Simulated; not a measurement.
# SnSe (GeS type): the structure under pressure, part 4 of 4

Aim: for SnSe (GeS type), follow the structure under pressure.

DFT r2SCAN, scalar-relativistic, plane waves, PAW.

### 5 Cell and atoms relaxed at 9 GPa

It takes the final geometry of step 4.

File input.yaml:

```yaml
crystal:
  lattice:
    - [11.1174735114, 0.0, 0.0]
    - [0.0, 4.0474865843, 0.0]
    - [0.0, 0.0, 4.2375305325]
  atoms:
    - { symbol: Sn, position: [0.1143995422, 0.25, 0.9215920027] }
    - { symbol: Sn, position: [0.8856004578, 0.75, 0.0784079973] }
    - { symbol: Sn, position: [0.3856004578, 0.75, 0.4215920027] }
    - { symbol: Sn, position: [0.6143995422, 0.25, 0.5784079973] }
    - { symbol: Se, position: [0.8567096616, 0.25, 0.5163179248] }
    - { symbol: Se, position: [0.1432903384, 0.75, 0.4836820752] }
    - { symbol: Se, position: [0.6432903384, 0.75, 0.0163179248] }
    - { symbol: Se, position: [0.3567096616, 0.25, 0.9836820752] }
scf:
  occupations: { method: gaussian, width: 0.03 }
output:
  forces: true
  stress: true
  eigenvalues: true
  write_density: true
  write_potential: true
  elf: true
  volumetric_format: npy
hamiltonian:
  xc: r2scan
basis:
  ecutwfc: 500
kpoints:
  mp_grid: { grid: [4, 12, 12] }
relax:
  f_tol: 0.002
  max_steps: 60
  cell: { stress_tol: 0.02, p_target: 9 }
```

Run with:

```console
$ dft run input.yaml --threads 3 --pin off --max-ram 8192MiB --backend cpu --events-out ev --progress --plain --runs-dir out
```

Standard output:

```text
Warning: RAYON_NUM_THREADS=3 ignored (pool sized by the plan → 3); use --threads N
Engine: dft, aarch64-unknown-linux-gnu
Pseudopotentials: kind: paw
Pseudopotential: Sn, paw, valence charge 14, recommended cutoff 500 eV (meta_gga), Sn.paw
Pseudopotential: Se, paw, valence charge 16, recommended cutoff 500 eV (meta_gga), Se.paw
Functional definition: r2SCAN
  parameter k0 = 0.174
  parameter k1 = 0.065
  parameter a1 = 4.9479
  exchange = r2scan_x(k0 = k0, k1 = k1, a1 = a1)
  correlation = r2scan_c
Crystal: 8 atoms, lattice volume = 190.680 Å³
Basis set: ecut = 500 eV, 4861 PW (Γ), exchange–correlation on 360×120×128 points (64 copies of the dense FFT grid, shifted against one another)
Bands: 72, of which v1, the nominal top of the filled ones, is band 60 counted from 1 (59 counted from 0)
Symmetry: 8 space group operations
Space group: Pnma (ITA 62), of the structure as read, at distance tolerance 5.8e-5 Å
k-points: 147 of 576
Non-local potential: Sn, projectors of the file, l = 0: 2, l = 1: 2, l = 2: 2, l = 3: 2
Non-local potential: Se, projectors of the file, l = 0: 2, l = 1: 2, l = 2: 3, l = 3: 1
PAW form: soft (Blöchl's): semilocal exchange-correlation on the pseudo side does not see the compensation charge
PAW frozen core: Sn, regenerated for the run's functional (the file was generated under x = pbe(κ = 0.804, μ = 0.2195149727645171), c = pbe(β = 0.06672455060314922))
PAW frozen core: Se, regenerated for the run's functional (the file was generated under x = pbe(κ = 0.804, μ = 0.2195149727645171), c = pbe(β = 0.06672455060314922))
PAW one-centre angular grid: Sn, 590 points (default); XC on 249 of its mesh's 2787 points in the sphere
PAW one-centre angular grid: Se, 590 points (default); XC on 160 Gauss nodes
Initial density: superposition of atomic densities (neutral atoms: chi_scale 0, normalization atom), corrected by the library's trained network
Initial wavefunctions: pseudopotential atomic-orbital guess
Functional: x = r2scan, c = r2scan; τ floored in thin density (d = 2e-4 eV/Å³)
SCF iter   1: F=—  HF=-46069.997501 eV  |F-HF|=—  |Δ(HF+E_count)|=         —  Δρ=5.61e-3  dr2=6.63e-2  dr2_τ=1.80e-2  ethr=1.77e-3  ⟨swp⟩=6.4  Hψ=39881  notcnv=0  defer=79
preconditioner: auto → Resta (q_TF=auto, 2.526 Å⁻¹)  ε∞=2.8  [insulator: Δε(μ)=0.179 eV  Ē_g=17.920 eV  σ=0.030 eV  W_gap=1.00  n_scr=56 (ndim 8)  ℏωp=24.1 eV  f_vac=0.000  D(μ)=0.00/eV (n_scr^D=0)  ε∞_Penn≈2.8]
SCF iter   2: F=—  HF=-46070.082796 eV  |F-HF|=—  |Δ(HF+E_count)|=   8.53e-2  Δρ=2.96e-3  dr2=1.68e-2  dr2_τ=3.11e-4  ethr=5.52e-5  ⟨swp⟩=2.0  Hψ=21960  notcnv=0  defer=837
SCF iter   3: F=—  HF=-46070.084284 eV  |F-HF|=—  |Δ(HF+E_count)|=   1.49e-3  Δρ=9.40e-4  dr2=1.27e-3  dr2_τ=3.37e-5  ethr=1.40e-5  ⟨swp⟩=2.0  Hψ=13290  notcnv=0  defer=837
SCF iter   4: F=—  HF=-46070.084834 eV  |F-HF|=—  |Δ(HF+E_count)|=   5.50e-4  Δρ=2.81e-4  dr2=1.12e-4  dr2_τ=2.54e-6  ethr=1.06e-6  ⟨swp⟩=3.0  Hψ=18571  notcnv=0  defer=837
SCF iter   5: F=—  HF=-46070.084900 eV  |F-HF|=—  |Δ(HF+E_count)|=   6.69e-5  Δρ=6.89e-5  dr2=1.33e-5  dr2_τ=3.16e-7  ethr=9.34e-8  ⟨swp⟩=2.0  Hψ=12317  notcnv=0  defer=837
SCF iter   6: F=—  HF=-46070.084954 eV  |F-HF|=—  |Δ(HF+E_count)|=   5.32e-5  Δρ=1.86e-5  dr2=5.98e-7  dr2_τ=1.29e-8  ethr=1.11e-8  ⟨swp⟩=2.0  Hψ=12561  notcnv=0  defer=837
SCF iter   7: F=-46070.084954 eV  HF=-46070.084954 eV  |F-HF|=8.05e-9  |Δ(HF+E_count)|=   4.94e-7  Δρ=4.22e-6  dr2=3.80e-8  dr2_τ=1.90e-9  ethr=8.33e-11  ⟨swp⟩=14.8  Hψ=96818  notcnv=0
SCF 1 converged in 7 iterations: F = -46070.084954 eV  dr2 = 3.80e-8
  Residual-converged pass: ⟨swp⟩=1.0  Hψ=11175  notcnv=0  max |occ|·‖R‖ = 7.1e-9 eV (tolerance 1.0e-8 eV)  dr2=3.80e-8  dr2_τ=1.90e-9  dr2_onsite=4.15e-9  max |Δocc| = 1.3e-16
relax step   1: F+E_penalty+E_count = -46070.08495418 eV  Δ(F+E_penalty+E_count) = +0.000e0 eV  max|allowed force component| = 3.279e-4 eV/Å  Δτ_max = 0.0000 Å  P = +6.998 GPa  Ω = 190.680 Å³  (7 SCF iters, dr2 threshold 1.00e-7 eV, accepted)
[... from here on, the SCF cycles and remarks between the steps are left out ...]
relax step   2: F+E_penalty+E_count = -46068.87704684 eV  Δ(F+E_penalty+E_count) = +1.208e0 eV  max|allowed force component| = 2.966e-1 eV/Å  Δτ_max = 0.0803 Å  P = +14.968 GPa  Ω = 173.127 Å³  energy of the carried Pulay correction = +8.297e-4 eV  (6 SCF iters, dr2 threshold 8.00e-7 eV, rejected (line search))
relax step   3: F+E_penalty+E_count = -46069.86476384 eV  Δ(F+E_penalty+E_count) = +2.202e-1 eV  max|allowed force component| = 1.939e-2 eV/Å  Δτ_max = 0.0133 Å  P = +8.736 GPa  Ω = 186.179 Å³  energy of the carried Pulay correction = +2.046e-4 eV  (13 SCF iters, accepted)
relax step   4: F+E_penalty+E_count = -46069.81597571 eV  Δ(F+E_penalty+E_count) = +4.879e-2 eV  max|allowed force component| = 4.071e-2 eV/Å  Δτ_max = 0.0217 Å  P = +9.054 GPa  Ω = 185.293 Å³  energy of the carried Pulay correction = +2.456e-4 eV  (7 SCF iters, dr2 threshold 2.32e-7 eV, accepted)
relax step   5: F+E_penalty+E_count = -46069.80884083 eV  Δ(F+E_penalty+E_count) = +7.135e-3 eV  max|allowed force component| = 1.776e-2 eV/Å  Δτ_max = 0.0320 Å  P = +9.036 GPa  Ω = 185.127 Å³  energy of the carried Pulay correction = +2.523e-4 eV  (7 SCF iters, dr2 threshold 1.04e-7 eV, accepted)
relax step   6: F+E_penalty+E_count = -46069.80577326 eV  Δ(F+E_penalty+E_count) = +3.068e-3 eV  max|allowed force component| = 8.021e-3 eV/Å  Δτ_max = 0.0040 Å  P = +9.027 GPa  Ω = 185.068 Å³  energy of the carried Pulay correction = +2.550e-4 eV  (5 SCF iters, dr2 threshold 2.66e-8 eV, accepted)
relax step   7: F+E_penalty+E_count = -46069.80574771 eV  Δ(F+E_penalty+E_count) = +2.554e-5 eV  max|allowed force component| = 6.060e-4 eV/Å  Δτ_max = 0.0032 Å  P = +9.000 GPa  Ω = 185.067 Å³  energy of the carried Pulay correction = +2.550e-4 eV  (6 SCF iters, dr2 threshold 4.63e-9 eV, accepted)
relax step   8: F+E_penalty+E_count = -46069.80552111 eV  Δ(F+E_penalty+E_count) = +2.266e-4 eV  max|allowed force component| = 6.246e-4 eV/Å  Δτ_max = 0.0000 Å  P = +8.999 GPa  Ω = 185.067 Å³  stress off target by 3.45e-3 GPa  SCF on the basis re-selected at this cell (its energy is not comparable with the rows above)  (5 SCF iters)
basis re-selected at this cell: Δ(F+E_penalty+E_count) = +2.266e-4 eV, ΔP = -0.001 GPa vs the last step (what re-selecting the basis moved, of the pressure what is left beyond the Pulay correction that the steps carried, after the strain that the cell walked since its last selection, with what the two solves' SCF thresholds leave and, on support functions, any second-order correction that the steps lacked; it is no measure of the basis error at this ecutwfc). The dense FFT grid was sized anew with the basis: this SCF ran on 81×30×32 points, the steps before it on 90×30×32, so part of this shift can come from that change (see relax.cell in the input reference). This SCF's stress stands 3.45e-3 GPa from its target on what of the cell is left free (relax.cell.stress_tol is 2.00e-2 GPa) and its largest allowed force component is 6.25e-4 eV/Å (relax.f_tol is 2.00e-3 eV/Å): within both
SCF converged after 5 iterations
Free energy (F): -46069.805521 eV
Harris-Foulkes:  -46069.805521 eV  (|F-HF|=0.00e0)
Internal energy: -46069.805450 eV  (E = F + TS)
E sigma→0 (E₀):  -46069.805486 eV
Entropy (-TS):   -0.000071 eV (-0.009 meV/atom)
Fermi energy:    11.503038 eV
--- Per-component energies (eV) ---
  E_band       = -1730.305560
  E_kinetic    = 1230.902137
  E_local      = -12127.601694  (includes V_loc(G=0)·N_el)
  E_nonlocal   = -2514.240397
  E_hartree    = 6547.947567
  E_xc         = -1902.609974
  E_vxc        = -852.995116  (∫ρ·V_xc dr)
  E_paw        = -24325.635173  (= ΣΔE_a)
  E_vpaw       = -608.905438  (= ΣTr[D̂ρ^β])
  E_aug_tail   = -0.000822  (compensation charges beyond the density's cutoff)
  E_vtau       = 46.640477  (kinetic-family band-sum trace: ∫τ·v_τ [+ j·A + Jᵃ·Aᵃ] dr)
  E_ewald      = -12974.449293
  E_core_change = -4.117802  (= ΣΔE_core)
  E_smearing   = -0.000071  (= −TS)
  E_closure    = 0.000000  (closes the sum)
  Σ components = -46069.805521   (vs F -46069.805521, Δ=0.00e0)
--- Forces (eV/Å), atoms counted from 1 ---
  atom   1  Sn    -0.00062455     0.00000000     0.00028877
  atom   2  Sn     0.00062455     0.00000000    -0.00028877
  atom   3  Sn     0.00062455     0.00000000     0.00028877
  atom   4  Sn    -0.00062455     0.00000000    -0.00028877
  atom   5  Se     0.00042475     0.00000000     0.00010276
  atom   6  Se    -0.00042475     0.00000000    -0.00010276
  atom   7  Se    -0.00042475     0.00000000     0.00010276
  atom   8  Se     0.00042475     0.00000000    -0.00010276
  max |Σ_I F_I| component: 0.00e0 eV/Å
--- Stress (GPa, compression-positive) ---
        8.998986       0.000000       0.000000
        0.000000       9.000047       0.000000
        0.000000       0.000000       8.996551
  P = ⅓ Tr σ = 8.9985 GPa (89.985 kbar)
--- Band table (eV; the first three rows and the last of 147) ---
  k-point 0: bands = ["-37.3458", "-37.3457", "-37.3455", "-37.3454", "-37.3417", "-37.3416", "-37.3414", "-37.3413", "-37.3331", "-37.3328", "-37.3328", "-37.3325", "-37.3268", "-37.3264", "-37.3264", "-37.3260", "-37.3248", "-37.3247", "-37.3243", "-37.3242", "-11.1356", "-11.1158", "-11.1117", "-11.1085", "-11.1055", "-11.0985", "-11.0943", "-11.0893", "-11.0747", "-11.0746", "-11.0731", "-11.0691", "-11.0567", "-11.0437", "-11.0400", "-11.0242", "-11.0143", "-11.0018", "-10.9729", "-10.9591", "-4.1379", "-3.6243", "-2.8289", "-2.0103", "3.3704", "4.6054", "5.0141", "6.1699", "6.2359", "6.8154", "6.9425", "7.2327", "7.6287", "7.7704", "8.1741", "8.8272", "9.1248", "9.6655", "10.2830", "10.5264", "11.4724", "14.5708", "14.7638", "14.8685", "14.9240", "15.0675", "16.0049", "16.1229", "16.2305", "16.9358", "16.9688", "17.6868"]
[... 3 lines left out ...]
--- Relaxed structure (7 steps of the walk, 6 accepted, 1 SCFs on fresh bases) ---
  F+E_penalty+E_count = -46069.80552111 eV   max|allowed force component| = 6.246e-4 eV/Å   (the final SCF, on the basis selected at the relaxed cell)
  cell:  # Å, volume = 185.0667 Å³
    - [11.040408293568957, 0.0, 0.0]
    - [0.0, 4.020715553043004, 0.0]
    - [0.0, 0.0, 4.16907512375663]
  atoms:
    - { symbol: Sn, position: [0.11429592565195089, 0.25, 0.9365368854925756] }
    - { symbol: Sn, position: [0.885704074348049, 0.75, 0.06346311450742438] }
    - { symbol: Sn, position: [0.38570407434804904, 0.75, 0.4365368854925757] }
    - { symbol: Sn, position: [0.614295925651951, 0.25, 0.5634631145074244] }
    - { symbol: Se, position: [0.8573439182326994, 0.25, 0.5145277015308289] }
    - { symbol: Se, position: [0.14265608176730063, 0.75, 0.485472298469171] }
    - { symbol: Se, position: [0.6426560817673007, 0.75, 0.014527701530828923] }
    - { symbol: Se, position: [0.35734391823269934, 0.25, 0.985472298469171] }
```

Run time: 14 min. Hardware: 3 threads of Arm Neoverse V2, shared host; peak memory 2.2 GiB.

Step by step:

```csv
step,energy from step 1 (eV/cell),largest force component (eV/Å),pressure (GPa),volume (Å³)
1,0.0000,0.0003,7.00,190.68
2,1.2079,0.2966,14.97,173.13
3,0.2202,0.0194,8.74,186.18
4,0.2690,0.0407,9.05,185.29
5,0.2761,0.0178,9.04,185.13
6,0.2792,0.0080,9.03,185.07
7,0.2792,0.0006,9.00,185.07
8,0.2794,0.0006,9.00,185.07
```

Step 1 is the start. Step 8 repeats the geometry before it on a plane-wave basis chosen anew for that cell, so its energy need not be comparable with the rows above. Step 2 was tried and not accepted.

«Before» is this run's own start.

|  | before | after | change |
| --- | --- | --- | --- |
| a (Å) | 11.117 | 11.040 | -0.7 % |
| b (Å) | 4.047 | 4.021 | -0.7 % |
| c (Å) | 4.238 | 4.169 | -1.6 % |
| volume (Å³/atom) | 23.83 | 23.13 | -2.9 % |
| shortest distance (Å) | 2.707 | 2.691 | -0.6 % |
| space group (0.01 Å) | Pnma | Pnma | same |

Forces and stress were held to the start's 8 operations: a distortion of lower symmetry was not tested.

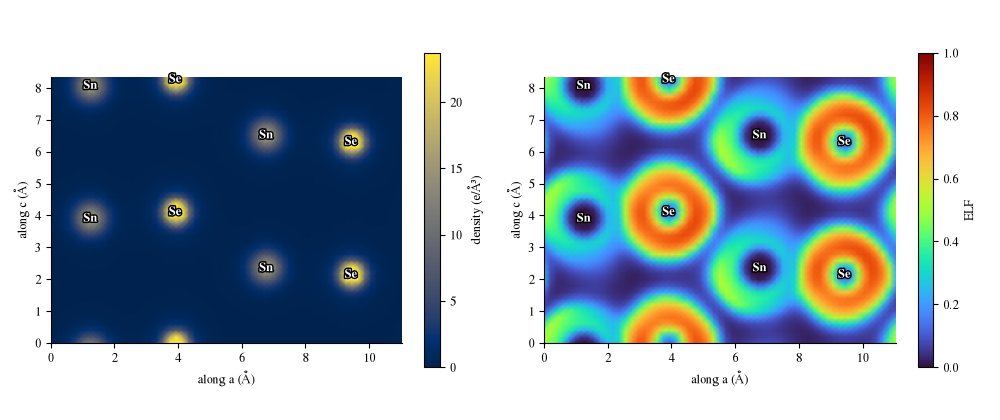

Density (left) and ELF (right) in a lattice plane of the grid's cell (edges 11.04 and 4.17 Å, at 0.250 of the third edge), which holds Sn and Se. Only atoms in the plane are labelled; the density scale stops at 23.71 e/Å³. Both are smooth fields of the valence electrons: close to the nuclei they are not physical.

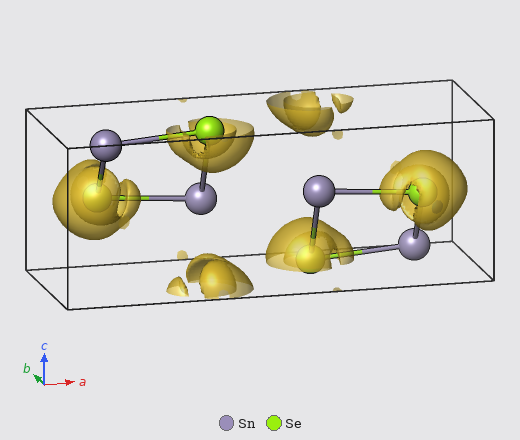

Surface of ELF = 0.77, drawn in one cell.

The highest ELF values outside the cores: 0.83 in the shell around Se, 0.9 Å from Se; 0.83 beside Se, off the lines to its neighbours, 0.9 Å from Se; 0.52 beside Sn, off the lines to its neighbours, 1.3 Å from Sn.

### 6 Summary of results

What follows sums up all 4 parts.

| step | volume (Å³/atom) | pressure (GPa) | energy above the lowest (meV/atom) | gap on the mesh (eV) | time |
| --- | --- | --- | --- | --- | --- |
| 2 | 25.73 | 3.0 | 0.0 | 0.75 | 17 min |
| 3 | 24.67 | 5.0 | 26.2 | 0.45 | 16 min |
| 4 | 23.83 | 7.0 | 57.1 | 0.18 | 13 min |
| 5 | 23.13 | 9.0 | 92.1 | 0.00 | 14 min |

In words: From 3 to 9 GPa the volume falls by 10.1 %, and the gap on the mesh goes from 0.75 eV to none (metal). The space group stays Pnma, which the runs' symmetry holds.

The gaps are Kohn-Sham values of a semilocal functional, not quasiparticle or optical gaps. Such gaps usually fall short of the measured ones.
